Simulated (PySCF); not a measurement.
**UM06-L/cc-pVTZ run of CH2 (SMILES [CH2])**

What is the vertical ionisation energy of CH2 at UM06-L/cc-pVTZ? The job is set up through a Python script.

Program for the calculation: PySCF 2.14.0.

4 further runs of the same task are left out: 4 set aside as unsound or not needed.

**What is known from experiment.**

Methylene has a triplet ground state, ³B₁, and a low-lying singlet, ¹A₁, which must be kept apart in any comparison. Compiled gas-phase enthalpies of formation are 392.9 kJ/mol at 0 K and 392 kJ/mol at 298 K [2], with a further standard value of 390.4 kJ/mol [3]. They fit the triplet, since the singlet lies roughly 40 kJ/mol higher. An old compiled value, 92.25 ± 1 kcal/mol at 0 K [1], is about 7 kJ/mol below the other 0 K value, a gap wider than its own uncertainty, and is doubtful. In a calculation that goes through atomisation, zero-point motion matters most: it makes the 0 K atomisation energy roughly 45 kJ/mol smaller than the static one. ZEKE photoelectron spectroscopy of the gas-phase radical gives an adiabatic ionisation energy of 10.3864 ± 0.0004 eV from the triplet ground state [5]. A compiled first ionisation energy of 10.396 eV [6] is higher by about 0.01 eV, far more than the ZEKE uncertainty. The compiled electron affinity is 0.652 ± 0.006 eV [4].

The compiled C–H length in the triplet is 1.078 Å [9] or, in an older value, 1.08 Å [8]; another compilation gives 1.085 Å for methylene without naming the state [7], which is somewhat too long for the triplet and should not be preferred. In the singlet the bond is longer, 1.111 Å [9]. The H–C–H angle separates the two states far more clearly. A spectroscopic value of 136° [10] fits the triplet, though it is an older figure and later work gives about 134°. For the singlet the compiled angles are 102.4° [8] and 103.2° [11]; the second is an old value, and later work supports the first. The triplet bends easily towards linearity, so vibrational averaging opens its angle beyond the equilibrium one. These compiled geometries serve to identify the state rather than as fine tests of a method.

Sources

[1] a printed reference work, on enthalpies of formation of small gas molecules
[2] a printed reference work, on gas-phase heats of formation of small molecules
[3] a printed reference work, on standard thermodynamic properties of chemical substances
[4] a printed reference work, on electron affinities of molecules and radicals
[5] a printed reference work, on photoelectron spectroscopy and thermochemistry of reactive organic molecules
[6] a printed reference work, on gas-phase proton affinities and ionisation energies
[7] a printed reference work, on fitting interatomic potentials for hydrocarbons
[8] a printed reference work, on diatomics-in-molecules potential energy surfaces of small hydrides
[9] a printed reference work, on equilibrium geometries of small main-group molecules
[10] a printed reference work, on molecular orbital theory and small molecule structures
[11] a printed reference work, on semiempirical molecular orbital calculations of molecular geometries

This is context; the session makes no direct comparison.

## (1) The structure to begin with

CH2 has 3 atoms, charge 0, and is taken as a triplet. SMILES: `[CH2]`. The shape is that of a GFN2-xTB optimisation.

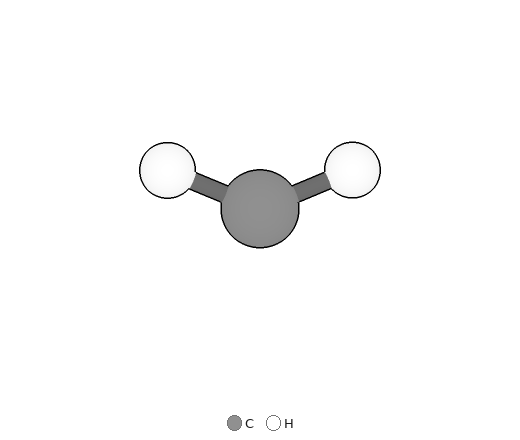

Viewed from a chosen angle; carbon grey, hydrogen white.

## (2) A single-point energy at UM06-L/cc-pVTZ

The input, run.py:

```python
# [CH2]
from pyscf import gto, dft

mol = gto.M(
    atom='''
C      0.304643    -0.389643     0.128407
H      1.036382     1.382732     0.719683
H     -1.341025    -0.993089    -0.848090
''',
    verbose=3,
    max_memory=1860,
    spin=2,
    unit='bohr',
    basis='cc-pvtz',
)

mf = dft.UKS(mol, xc='m06-l')
mf.conv_tol = 1e-10
mf.grids.level = 5
mf.kernel()
if not mf.converged:
    mf = mf.newton().run(mf.mo_coeff, mf.mo_occ)

etot = mf.e_tot
print('E = %.10f Eh' % etot)
```

Run with:

```
$ OMP_NUM_THREADS=1 python run.py
```

Output:

```text
WARN: HOMO -0.195277955599874 >= LUMO -0.227086623602421

converged SCF energy = -39.1582093254501  <S^2> = 2.0102596  2S+1 = 3.0068319
E = -39.1582093255 Eh
```

It took 11 s on 1 thread of Arm Neoverse V2, shared host; peak memory 0.32 GiB.

## (3) The doublet cation

The input, mol.xyz:

```xyz
3

C      0.161210    -0.206190     0.067950
H      0.548430     0.731710     0.380840
H     -0.709640    -0.525520    -0.448790
```

The input, input.py:

```python
from pyscf import gto, dft

mol = gto.M(
    atom='mol.xyz',
    spin=1,
    max_memory=1860,
    verbose=3,
    basis='cc-pvtz',
    charge=1,
)

ks = dft.UKS(mol)
ks.xc = 'm06-l'
ks.grids.level = 5
ks.conv_tol = 1e-10
ks.kernel()
if not ks.converged:
    ks = ks.newton().run(ks.mo_coeff, ks.mo_occ)

energy = ks.e_tot
print('E(%s) = %.9f' % ('M06-L', energy))
```

Run with:

```
$ OMP_NUM_THREADS=1 python input.py
```

Output:

```text
WARN: HOMO -0.227086586109458 >= LUMO -0.227086586109449

converged SCF energy = -38.7766209438641  <S^2> = 0.75289116  2S+1 = 2.0028891
E(M06-L) = -38.776620944
```

It took 11 s on 1 thread of Arm Neoverse V2, shared host; peak memory 0.32 GiB.

## (4) Summary of results

Level: UM06-L/cc-pVTZ.

| quantity | value |
| --- | --- |
| triplet CH2: total energy | -39.15821 Eh |
| triplet CH2: dipole moment | 0.56 D |
| triplet CH2: HOMO energy (highest over α and β) | -5.82 eV |
| triplet CH2: LUMO energy (lowest over α and β) | -2.21 eV |
| triplet CH2: ⟨S²⟩ | 2.010 |
| doublet cation: total energy | -38.77662 Eh |
| doublet cation: HOMO energy (highest over α and β) | -17.31 eV |
| doublet cation: LUMO energy (lowest over α and β) | -14.47 eV |
| doublet cation: ⟨S²⟩ | 0.753 |
| vertical ionisation energy (to the doublet cation) | 10.384 eV |

In words: The vertical ionisation energy comes to 10.38 eV (1002 kJ/mol). Mulliken charges (triplet CH2) run from -0.31 on C1 to +0.16 on H2.
